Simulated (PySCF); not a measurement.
# InCl (SMILES [Cl][In]) at CISD/STO-3G

What is the vertical ionisation energy of InCl at CISD/STO-3G? The job is set up through a Python script.

The calculation is run with PySCF 2.14.0.

8 further runs of the same task are left out: 8 set aside as unsound or not needed.

**What is known from experiment.**

These values, all taken from reference works, describe free InCl in the gas phase, not solid indium(I) chloride. In the ¹Σ ground state the bond length is 2.4012 Å [4]. Microwave spectroscopy gives Bₑ = 0.1090580 cm⁻¹ for ¹¹⁵In³⁵Cl in the X ¹Σ⁺ state [3], which corresponds to the same bond length. The harmonic wavenumber ωₑ of that state, from electronic band spectra, is 317.4 cm⁻¹ [3], to be compared with a computed harmonic value. In the excited A ³Π₀⁺ state the bond is shorter and stiffer: band spectra give rₑ = 2.333 Å, Bₑ = 0.1155 cm⁻¹ and ωₑ = 340.3 cm⁻¹ [3].

The dissociation energy D₀ of ¹¹⁵In³⁵Cl is given as 428 kJ/mol [1] and, from thermochemical data with spectroscopic evidence, as 4.44 eV [3], which is the same energy in other units. Another compilation gives 435 kJ/mol for the bond strength [2]. The difference of 7 kJ/mol is smaller than the effect of spin-orbit coupling, which lowers the separated atoms, chiefly indium, more than the molecule. A calculation that omits it overestimates the dissociation energy by roughly 20 kJ/mol (0.2 eV), before any other error.

The first ionisation energy is listed as 9.51 eV, a value that its source marks as less certain [6], while photoelectron spectroscopy gives a vertical value of 9.75 eV [3]. The latter is the one to set beside an energy difference computed at the geometry of the neutral molecule. In the ultraviolet, molecular absorption spectrometry uses a wavelength of 267.2 nm [5].

Microwave spectroscopy gives nuclear quadrupole coupling constants e²Qq of −657 MHz at indium and −13.7 MHz at chlorine [7]. A second compilation lists 657.48 MHz for ¹¹⁵In [8], which matches the microwave result in magnitude but not in sign, and is best read as a magnitude. The chlorine coupling is far weaker than in a free chlorine atom, as expected for a strongly ionic bond.

Sources

[1] a printed reference work, on Group 13 diatomic hydrides and halides
[2] a printed reference work, on melting points, boiling points and bond dissociation energies
[3] a printed reference work, on spectroscopic constants of diatomic indium halides
[4] a printed reference work, on bond properties of heteronuclear diatomic molecules
[5] a printed reference work, on molecular absorption spectrometry of diatomic metal halides
[6] a printed reference work, on gas-phase ionization energies and ion thermochemistry of chlorine compounds
[7] a printed reference work, on nuclear quadrupole coupling in group III compounds
[8] a printed reference work, on nuclear quadrupole resonance data for metal compounds

This is context; the session makes no direct comparison.

### Step 1. Starting point

The species is InCl (2 atoms), meant as a singlet with charge 0. SMILES: `[Cl][In]`. Geometry: a GFN2-xTB relaxation, a rough one for these elements and not checked as a minimum.

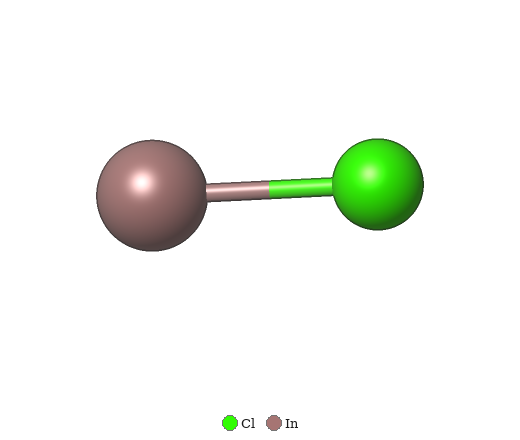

Viewed from a chosen angle; chlorine green, indium brown.

### Step 2. A single-point energy at CISD/STO-3G

Input file calc.py:

```python
from pyscf import gto, scf, ci

system = gto.Mole()
system.atom = 'Cl 0.000000 0.000000 0.000000; In 0.000000 0.000000 2.385660'
system.basis = 'sto-3g'
system.spin = 0
system.verbose = 3
system.max_memory = 1860
system.build()

hf = scf.RHF(system)
hf.conv_tol = 1e-10
hf.kernel()
if not hf.converged:
    hf = hf.newton().run(hf.mo_coeff, hf.mo_occ)

cisd = ci.CISD(hf, frozen=23)
cisd.kernel()
energy = cisd.e_tot
print('E(%s) = %.9f' % ('CISD', energy))
```

On the command line:

```
$ OMP_NUM_THREADS=1 python calc.py
```

The log of the run:

```text
converged SCF energy = -6137.5201818051
E(RCISD) = -6137.557590606451  E_corr = -0.03740880135102453
E(CISD) = -6137.557590606
```

It took 0.87 s on 1 thread of Arm Neoverse V1, shared host; peak memory 0.1 GiB.

### Step 3. The doublet cation at the same level

Input file run.py:

```python
from pyscf import gto, ci

mol = gto.M(
    atom=[
    ('Cl', (0.000000, 0.000000, 0.000000)),
    ('In', (0.000000, 0.000000, 2.385660)),
],
    spin=1,
    basis='sto-3g',
    max_memory=1860,
    verbose=3,
    charge=1,
)

calc0 = mol.UHF()
calc0.conv_tol = 1e-10
calc0.kernel()
if not calc0.converged:
    calc0 = calc0.newton().run(calc0.mo_coeff, calc0.mo_occ)

cisd = ci.CISD(calc0, frozen=23)
cisd.kernel()
etot = cisd.e_tot
print(f'total energy: {etot:.8f} hartree')
```

On the command line:

```
$ OMP_NUM_THREADS=1 python run.py
```

The log of the run:

```text
converged SCF energy = -6137.33124774855  <S^2> = 0.75953402  2S+1 = 2.0095114
E(UCISD) = -6137.356688152394  E_corr = -0.02544040384842594
total energy: -6137.35668815 hartree
```

It took 1.2 s on 1 thread of Arm Neoverse V1, shared host; peak memory 0.12 GiB.

### Step 4. Summary of results

Level: CISD/STO-3G, 23 core orbitals frozen.

| quantity | value |
| --- | --- |
| singlet InCl: total energy | -6137.55759 Eh |
| singlet InCl: dipole moment (Hartree–Fock density) | 3.59 D |
| singlet InCl: HOMO energy (Hartree–Fock orbitals) | -5.39 eV |
| singlet InCl: LUMO energy (Hartree–Fock orbitals) | 5.42 eV |
| singlet InCl: HOMO–LUMO gap (Hartree–Fock orbitals) | 10.81 eV |
| singlet InCl: correlation energy (23 core orbitals frozen) | -37.4 mEh |
| doublet cation: total energy | -6137.35669 Eh |
| doublet cation: HOMO energy (Hartree–Fock orbitals) (highest over α and β) | -14.36 eV |
| doublet cation: LUMO energy (Hartree–Fock orbitals) (lowest over α and β) | -4.91 eV |
| doublet cation: correlation energy (23 core orbitals frozen) | -25.4 mEh |
| doublet cation: ⟨S²⟩ of the reference determinant | 0.760 |
| vertical ionisation energy (to the doublet cation) | 5.467 eV |

**Reading.** The vertical ionisation energy comes to 5.47 eV (126 kcal/mol). In a minimal basis such a difference can be off by several eV, whatever the method. Relativity is left out (singlet InCl) although the molecule holds a heavy atom. Relativity is left out (doublet cation) although the molecule holds a heavy atom.
